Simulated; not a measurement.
**GeH3F (SMILES [F][GeH3]) at r2SCAN/aug-cc-pVDZ**

Aim: the vertical singlet–triplet gap of GeH3F at r2SCAN/aug-cc-pVDZ, from 2 runs. 

Program for the calculation: unnamed code.

55 further runs of the same task are left out: 6 that didn't finish, 49 set aside as unsound or not needed.

**Experimental background.**

Vibrational spectroscopy of the gas gives all six fundamentals of this C₃ᵥ molecule, here as compiled values. The Ge–H stretches lie at 2120.6 cm⁻¹ (ν₁, a₁) and 2131.8 cm⁻¹ (ν₄, e) [1]. The GeH₃ deformations follow at 859.0 cm⁻¹ (ν₂, a₁) and 874.2 cm⁻¹ (ν₅, e), the Ge–F stretch at 689.1 cm⁻¹ (ν₃, a₁) and the GeH₃ rock at 642.5 cm⁻¹ (ν₆, e) [1]. These are observed fundamentals, so they include anharmonicity. It matters most for the Ge–H stretches, where harmonic wavenumbers lie higher by very roughly 70 cm⁻¹.

Microwave and infrared spectroscopy together give a Ge–F bond length of 1.732 Å in the gas, also a compiled value [2]. Zero-point motion generally makes a bond length derived from rotational constants slightly longer than the equilibrium one, here by perhaps a few thousandths of an ångström.

Photoelectron spectroscopy of the gas gives a compiled vertical ionisation energy of 12.3 eV for the 2e orbital [3]. The label counts valence orbitals only, since an all-electron numbering would also include e orbitals of the germanium core. The matching calculated quantity is the energy difference between cation and neutral molecule, both at the neutral geometry; an adiabatic value would also include the relaxation of the cation.

Sources

[1] a printed reference work, on vibrational frequencies of small polyatomic molecules
[2] a printed reference work, on gas-phase molecular structures, bond lengths and angles
[3] a printed reference work, on photoelectron ionization energies of small inorganic molecules

The runs below aren't set against these values.

**1. The structure to begin with**

GeH3F has 5 atoms, charge 0, and is taken as a singlet. As SMILES, `[F][GeH3]`. The coordinates come from a PBE0-D4/def2-TZVP relaxation.

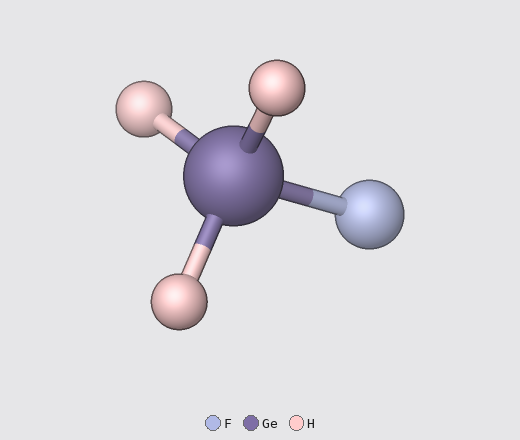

The structure, seen from a chosen angle (fluorine light blue, germanium purple, hydrogen pink).

**2. The energy at r2SCAN/aug-cc-pVDZ**

input.yaml reads:

```yaml
basis:
  gaussian: {orbitals: aug-cc-pVDZ}
crystal:
  periodic: [false, false, false]
  atoms:
    - {symbol: F, position_ang: [-1.046500, 0.474300, 1.162200]}
    - {symbol: Ge, position_ang: [0.068200, -0.041600, -0.072800]}
    - {symbol: H, position_ang: [1.331000, -0.512000, 0.658600]}
    - {symbol: H, position_ang: [-0.627800, -1.178000, -0.831200]}
    - {symbol: H, position_ang: [0.325100, 1.183600, -0.958100]}
hamiltonian: {xc: r2scan}
accuracy: high
output: {orbitals: {seedname: orbitals}}
```

Run with:

```bash
$ dft run input.yaml --threads 1 --pin off --max-ram 3480MiB --events-out events.jsonl --progress --plain --runs-dir runs
```

The log of the run:

```text
Warning: RAYON_NUM_THREADS=1 ignored (pool sized by the plan → 1); use --threads N
Functional definition: r2SCAN
  name "r2SCAN"
  parameter k0 = 0.174
  parameter k1 = 0.065
  parameter a1 = 4.9479
  exchange = r2scan_x(k0 = k0, k1 = k1, a1 = a1)
  correlation = r2scan_c
1740 factors; integrals over basis functions are off by at most 4.5e-9 eV
mean field evaluation 1: about -59280.7065 eV, gradient 3.4e1 eV
mean field evaluation 2: about -59273.8780 eV, gradient 7.4e1 eV
mean field evaluation 4: about -59282.5609 eV, gradient 8.9e-1 eV
mean field evaluation 8: about -59282.5629 eV, gradient 3.6e-2 eV
mean field evaluation 16: about -59282.5629 eV, gradient 6.9e-7 eV
mean field -59282.56294262 eV, -2178.5940049769 hartree, gradient 8.4e-9 eV, S^2 0.000000; 0 other end points of the search recorded, 0 dependent functions left out
reference -59282.56294428 eV, -2178.5940050379 hartree; 22, 22 occupied and 64, 64 virtual orbitals, 1740 factors
Total energy: -59282.56294428 eV, -2178.5940050379 hartree
```

Run time: 10 s. Hardware: 1 thread of Arm Neoverse V2, shared host; peak memory 0.24 GiB.

**3. The triplet at the same level**

molecule.yaml reads:

```yaml
crystal:
  periodic: [false, false, false]
  atoms:
    - {symbol: F, position_ang: [-1.046500, 0.474300, 1.162200]}
    - {symbol: Ge, position_ang: [0.068200, -0.041600, -0.072800]}
    - {symbol: H, position_ang: [1.331000, -0.512000, 0.658600]}
    - {symbol: H, position_ang: [-0.627800, -1.178000, -0.831200]}
    - {symbol: H, position_ang: [0.325100, 1.183600, -0.958100]}
basis:
  gaussian:
    orbitals: aug-cc-pVDZ
magnetization:
  spin_polarized: true
  initial_magnetization: 2
hamiltonian:
  xc: {name: r2SCAN}
accuracy: high
output: {orbitals: {seedname: orbitals}}
```

Run with:

```bash
$ dft run molecule.yaml --threads 1 --pin off --max-ram 3480MiB --events-out events.jsonl --progress --plain --runs-dir runs
```

The log of the run (excerpt; [...] marks lines left out):

```text
Warning: RAYON_NUM_THREADS=1 ignored (pool sized by the plan → 1); use --threads N
Functional definition: r2SCAN
  name "r2SCAN"
[...]
1740 factors; integrals over basis functions are off by at most 4.5e-9 eV
[...]
mean field -59275.53213190 eV, -2178.3356274486 hartree, gradient 3.4e-8 eV, S^2 2.006303; 8 other end points of the search recorded, 0 dependent functions left out
reference -59275.53215429 eV, -2178.3356282712 hartree; 23, 21 occupied and 63, 65 virtual orbitals, 1740 factors
Total energy: -59275.53215429 eV, -2178.3356282712 hartree
```

It took 84 s on 1 thread of Arm Neoverse V2, shared host; peak memory 0.39 GiB.

**4. Outcome**

At r2SCAN/aug-cc-pVDZ:

```
                                        quantity           value
                           singlet: total energy  -2178.59401 Eh
                            singlet: HOMO energy        -8.56 eV
                            singlet: LUMO energy        -0.86 eV
                          singlet: HOMO–LUMO gap         7.70 eV
                           triplet: total energy  -2178.33563 Eh
     triplet: HOMO energy (highest over α and β)        -2.43 eV
                                   triplet: ⟨S²⟩           2.006
vertical energy of the triplet above the singlet        7.031 eV
```

At this shape the triplet lies 7.03 eV (162 kcal/mol) above the singlet.
